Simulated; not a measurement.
# NClO (nitrosyl chloride) at CCSDT(Q)/STO-3G

Aim: the vertical ionisation energy of NClO (nitrosyl chloride) at CCSDT(Q)/STO-3G, from 2 runs. 

Program for the calculation: unnamed code.

50 further runs of the same task are left out: 5 that didn't finish, 45 set aside as unsound or not needed.

**Experimental background.**

Nitrosyl chloride is a bent triatomic molecule in which nitrogen is the central atom, bonded to oxygen and to chlorine. The properties below refer to the gas and are compiled values from reference works.

The Cl–N–O angle is 113.3° in the r0 structure, which is an effective geometry for the ground vibrational level [6]. The rotational constants of that level are A0 = 2.849 cm⁻¹, B0 = 0.191 cm⁻¹ and C0 = 0.179 cm⁻¹ [6]. Since B0 and C0 differ by only 0.012 cm⁻¹ while A0 is some fifteen times larger, the molecule is a near-prolate asymmetric top. Its total dipole moment is 1.9 D [5], and its first ionisation energy is 10.87 ± 0.01 eV [4].

The enthalpy of formation of the gas from the elements is 51.71 kJ/mol at 298.15 K [1]; a second work lists the standard value as 51.7 kJ/mol [3]. For the ideal gas at 0 K it is 12.83 ± 0.2 kcal/mol [2], or about 54 kJ/mol. The difference of about 2 kJ/mol between the two temperatures is in line with the heat contents involved, as the elements together take up slightly more heat on warming than the compound does. Zero-point motion makes the 0 K enthalpy higher, by roughly 0.7 kcal/mol, than the static energy difference between the molecule and its elements.

Sources

[1] a printed reference work, on standard thermodynamic data of inorganic substances
[2] a printed reference work, on enthalpies of formation of small gas molecules
[3] a printed reference work, on standard thermodynamic properties of inorganic substances
[4] a printed reference work, on gas-phase ionization energies and ion thermochemistry of chlorine compounds
[5] a printed reference work, on dielectric and surface properties of inorganic substances
[6] a printed reference work, on rotational constants and geometry of small molecules

The runs below aren't set against these values.

## 1. Starting point

The species is NClO (3 atoms), meant as a singlet with charge 0. SMILES: `O=NCl`. The coordinates come from a PBE0-D4/def2-TZVP relaxation.

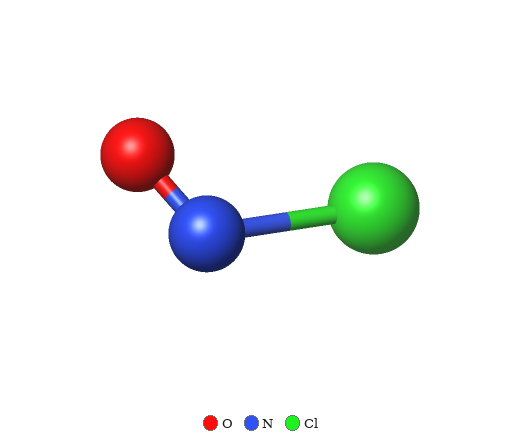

Viewed from a chosen angle; oxygen red, nitrogen blue, chlorine green.

## 2. A single-point energy at CCSDT(Q)/STO-3G

The input, molecule.yaml:

```yaml
crystal:
  periodic: [false, false, false]
  atoms:
    - {symbol: O, position_ang: [1.000080, -0.338330, 0.513880]}
    - {symbol: N, position_ang: [0.052050, -0.599550, -0.035840]}
    - {symbol: Cl, position_ang: [-1.052130, 0.937900, -0.478040]}
basis:
  gaussian:
    orbitals: STO-3G
correlation:
  method: ccsdt_q
  frozen_orbitals: {Cl: 5, "N": 1, O: 1}
accuracy: high
scf:
  omitted_lower_state_checks: [cluster_reference, increment]
```

Started as:

```
$ dft run molecule.yaml --threads 1 --pin off --max-ram 3480MiB --events-out events.jsonl --progress --plain --runs-dir runs
```

The program printed, cut to the lines that bear on the results:

```text
Warning: RAYON_NUM_THREADS=1 ignored (pool sized by the plan → 1); use --threads N
Functional definition: HF
  name "HF"
[...]
323 factors; integrals over basis functions are off by at most 3.2e-8 eV
[...]
mean field -15838.63034853 eV, -582.0589294991 hartree, gradient 2.7e-8 eV, S^2 0.000000; 0 other end points of the search recorded, 0 dependent functions left out; unrestricted orbitals would lower it
7 core orbitals not correlated: weight in the atoms' cores, before any rotation towards them, 1.000 or more for the frozen orbitals, at most 0.000 for the correlated occupied ones
reference -15838.63034853 eV, -582.0589294991 hartree; 9, 9 occupied and 3, 3 virtual orbitals, 323 factors
second order -4.04631156 eV of doubles, -0.00000000 eV of singles
cycle   1  -4.13670786 eV  change   -9.0e-2 eV  update   1.1e-1
[...]
cycle  29  -4.71662277 eV  change  -3.7e-11 eV  update   1.7e-9
perturbative correction -0.02047847 eV, -0.0007525700 hartree
Total energy: -15843.36744977 eV, -582.2330147587 hartree
Checks for a lower state left out: cluster_reference, increment
```

It took 0.64 s on 1 thread of Arm Neoverse V1, shared host.

## 3. The doublet cation at the same level

The input, job.yaml:

```yaml
crystal:
  periodic: [false, false, false]
  atoms:
    - {symbol: O, position_ang: [1.000080, -0.338330, 0.513880]}
    - {symbol: N, position_ang: [0.052050, -0.599550, -0.035840]}
    - {symbol: Cl, position_ang: [-1.052130, 0.937900, -0.478040]}
basis:
  gaussian:
    orbitals: STO-3G
total_charge: 1
magnetization:
  spin_polarized: true
  initial_magnetization: 1
correlation:
  method: ccsdt_q
  frozen_orbitals: {Cl: 5, "N": 1, O: 1}
accuracy: high
scf:
  omitted_lower_state_checks: [cluster_reference, increment]
```

Started as:

```
$ dft run job.yaml --threads 1 --pin off --max-ram 3480MiB --events-out events.jsonl --progress --plain --runs-dir runs
```

The program printed, cut to the lines that bear on the results:

```text
Warning: RAYON_NUM_THREADS=1 ignored (pool sized by the plan → 1); use --threads N
[... 2 set-up lines as earlier in the session ...]
[...]
323 factors; integrals over basis functions are off by at most 3.2e-8 eV
[...]
mean field -15829.88485194 eV, -581.7375384274 hartree, gradient 2.5e-8 eV, S^2 1.023858; 18 other end points of the search recorded, 0 dependent functions left out
7 core orbitals not correlated: weight in the atoms' cores, before any rotation towards them, 1.000 or more for the frozen orbitals, at most 0.000 for the correlated occupied ones
reference -15829.88485194 eV, -581.7375384274 hartree; 9, 8 occupied and 3, 4 virtual orbitals, 323 factors
second order -3.74288578 eV of doubles, -0.00000000 eV of singles
cycle   1  -3.84663717 eV  change   -1.0e-1 eV  update   1.1e-1
[...]
cycle  46  -4.85652621 eV  change   9.5e-10 eV  update  8.8e-10
perturbative correction -0.04699941 eV, -0.0017271966 hartree
Total energy: -15834.78837757 eV, -581.9177396705 hartree
Checks for a lower state left out: cluster_reference, increment
```

Wall time 4.8 s (1 thread of Arm Neoverse V1, shared host); peak memory 0.17 GiB.

## 4. What came out

At CCSDT(Q)/STO-3G, 7 core orbitals frozen:

| quantity | value |
| --- | --- |
| singlet NClO: total energy | -582.23301 Eh |
| singlet NClO: correlation energy (7 core orbitals frozen) | -174.1 mEh |
| singlet NClO: T1 diagnostic | 0.020 |
| doublet cation: total energy | -581.91774 Eh |
| doublet cation: correlation energy (7 core orbitals frozen) | -180.2 mEh |
| doublet cation: ⟨S²⟩ of the reference determinant | 1.024 |
| doublet cation: T1 diagnostic | 0.070 |
| vertical ionisation energy (to the doublet cation) | 8.579 eV |

In words: The vertical ionisation energy comes to 8.58 eV (198 kcal/mol). In a minimal basis such a difference can be off by several eV, whatever the method. The restricted solution (singlet NClO) is unstable to spin breaking: an unrestricted one lies lower. ⟨S²⟩ (doublet cation) is 1.02 where a pure doublet has 0.75: the reference is spin-contaminated. The T1 diagnostic (doublet cation) of 0.070 is above the customary mark for such species, so a single reference may not serve.
